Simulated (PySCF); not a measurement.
# GeCl2 (SMILES [Cl][Ge][Cl]) at CISD/STO-3G

What is the vertical ionisation energy of GeCl2 at CISD/STO-3G? 

The results are computed with PySCF 2.14.0.

4 further runs of the same task are left out: 4 set aside as unsound or not needed.

**Experimental background.**

The values below come from reference works and concern the single bent molecule, in the gas except where a matrix is named.

Gas electron diffraction gives a Ge–Cl bond length of 2.183 Å and a Cl–Ge–Cl angle of 100.3° [2]. Both are thermal averages. Vibrational averaging makes the diffraction distance longer than the equilibrium distance r_e, by roughly 0.01 Å here, so it does not allow a direct test of r_e at the level of thousandths of an ångström.

For the ¹A₁ ground state in the gas, the symmetric stretch ν₁ is 391 cm⁻¹ and the bend ν₂ is 159 cm⁻¹ [3]. Raman spectra of the molecule isolated in solid N₂ at 5 K give ν₁ = 390 cm⁻¹ and ν₃ = 362 cm⁻¹ [4]. The ν₃ value thus belongs to a molecule perturbed by its host and is a looser guide to the free one.

The origin T₀₀ of the transition from ¹A₁ to the triplet ³B₁ lies at 22315.0 cm⁻¹ [3]. It connects vibrational ground levels, so its counterpart is an adiabatic singlet–triplet separation with zero-point energies included, not a vertical excitation.

The enthalpy of formation of the gas from the elements at 298 K is −171 ± 5 kJ/mol [1], which allows a check on energies only to within that margin.

Sources

[1] a printed reference work, on enthalpies of formation of free radicals
[2] a printed reference work, on gas-phase molecular structures, bond lengths and angles
[3] a printed reference work, on spectroscopy of triatomic heavy carbene analogs
[4] a printed reference work, on Raman vibrational frequencies of matrix-isolated small molecules

The runs below aren't set against these values.

## 1. The system as given

GeCl2: 3 atoms, total charge 0, spin state singlet. SMILES: `[Cl][Ge][Cl]`. Geometry: a GFN2-xTB relaxation, a rough one for these elements and not checked as a minimum.

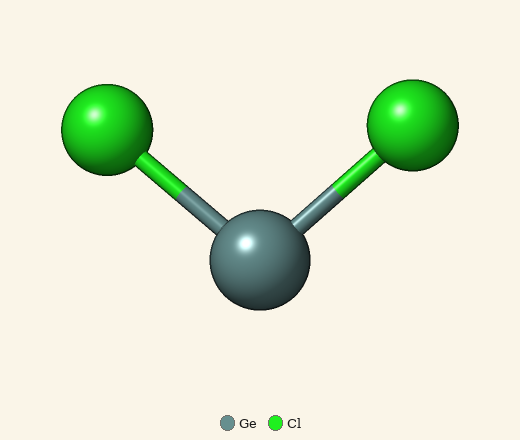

The structure, seen from a chosen angle (germanium teal, chlorine green).

## 2. The energy at CISD/STO-3G

Input file calc.py:

```python
from pyscf import gto, scf, ci

molecule = gto.Mole()
molecule.atom = '''
Ge     0.009241    -0.013436    -1.759675
Cl     3.113966    -0.035565     0.897110
Cl    -3.123207     0.049001     0.862565
'''
molecule.charge = 0
molecule.unit = 'bohr'
molecule.verbose = 3
molecule.basis = 'sto-3g'
molecule.max_memory = 1860
molecule.build()

mf = scf.RHF(molecule)
mf.conv_tol = 1e-10
mf.kernel()
if not mf.converged:
    mf = mf.newton().run(mf.mo_coeff, mf.mo_occ)

cisd = ci.CISD(mf, frozen=19)
cisd.kernel()
etot = cisd.e_tot
print('E(%s) = %.9f' % ('CISD', etot))
```

Started as:

```
$ OMP_NUM_THREADS=1 python calc.py
```

Log:

```text
converged SCF energy = -2961.00327941506
E(RCISD) = -2961.051741905213  E_corr = -0.04846249015481474
E(CISD) = -2961.051741905
```

Wall time 0.85 s (1 thread of Arm Neoverse V1, shared host); peak memory 0.1 GiB.

## 3. The doublet cation, same level

Input file geometry.xyz:

```xyz
3
Cl2Ge
Ge     0.004890    -0.007110    -0.931180
Cl     1.647840    -0.018820     0.474730
Cl    -1.652730     0.025930     0.456450
```

Input file run.py:

```python
from pyscf import gto, ci

mol = gto.M(
    atom='geometry.xyz',
    spin=1,
    verbose=3,
    basis='sto-3g',
    charge=1,
    max_memory=1860,
)

mf = mol.UHF()
mf.conv_tol = 1e-10
mf.kernel()
if not mf.converged:
    mf = mf.newton().run(mf.mo_coeff, mf.mo_occ)

cisd = ci.CISD(mf, frozen=19)
cisd.kernel()
e_tot = cisd.e_tot
print('E = %.10f Eh' % e_tot)
```

Started as:

```
$ OMP_NUM_THREADS=1 python run.py
```

Log:

```text
converged SCF energy = -2960.71340354075  <S^2> = 0.76973581  2S+1 = 2.0196394
E(UCISD) = -2960.772284945692  E_corr = -0.05888140494546579
E = -2960.7722849457 Eh
```

Wall time 1.1 s (1 thread of Arm Neoverse V1, shared host); peak memory 0.12 GiB.

## 4. Outcome

Level: CISD/STO-3G, 19 core orbitals frozen.

| quantity | value |
| --- | --- |
| singlet GeCl2: total energy | -2961.05174 Eh |
| singlet GeCl2: dipole moment (Hartree–Fock density) | 2.90 D |
| singlet GeCl2: HOMO energy (Hartree–Fock orbitals) | -8.26 eV |
| singlet GeCl2: LUMO energy (Hartree–Fock orbitals) | 2.85 eV |
| singlet GeCl2: HOMO–LUMO gap (Hartree–Fock orbitals) | 11.10 eV |
| singlet GeCl2: correlation energy (19 core orbitals frozen) | -48.5 mEh |
| doublet cation: total energy | -2960.77228 Eh |
| doublet cation: HOMO energy (Hartree–Fock orbitals) (highest over α and β) | -17.05 eV |
| doublet cation: LUMO energy (Hartree–Fock orbitals) (lowest over α and β) | -7.49 eV |
| doublet cation: correlation energy (19 core orbitals frozen) | -58.9 mEh |
| doublet cation: ⟨S²⟩ of the reference determinant | 0.770 |
| vertical ionisation energy (to the doublet cation) | 7.604 eV |

**Reading.** The vertical ionisation energy comes to 7.60 eV (175 kcal/mol). In a minimal basis such a difference can be off by several eV, whatever the method.
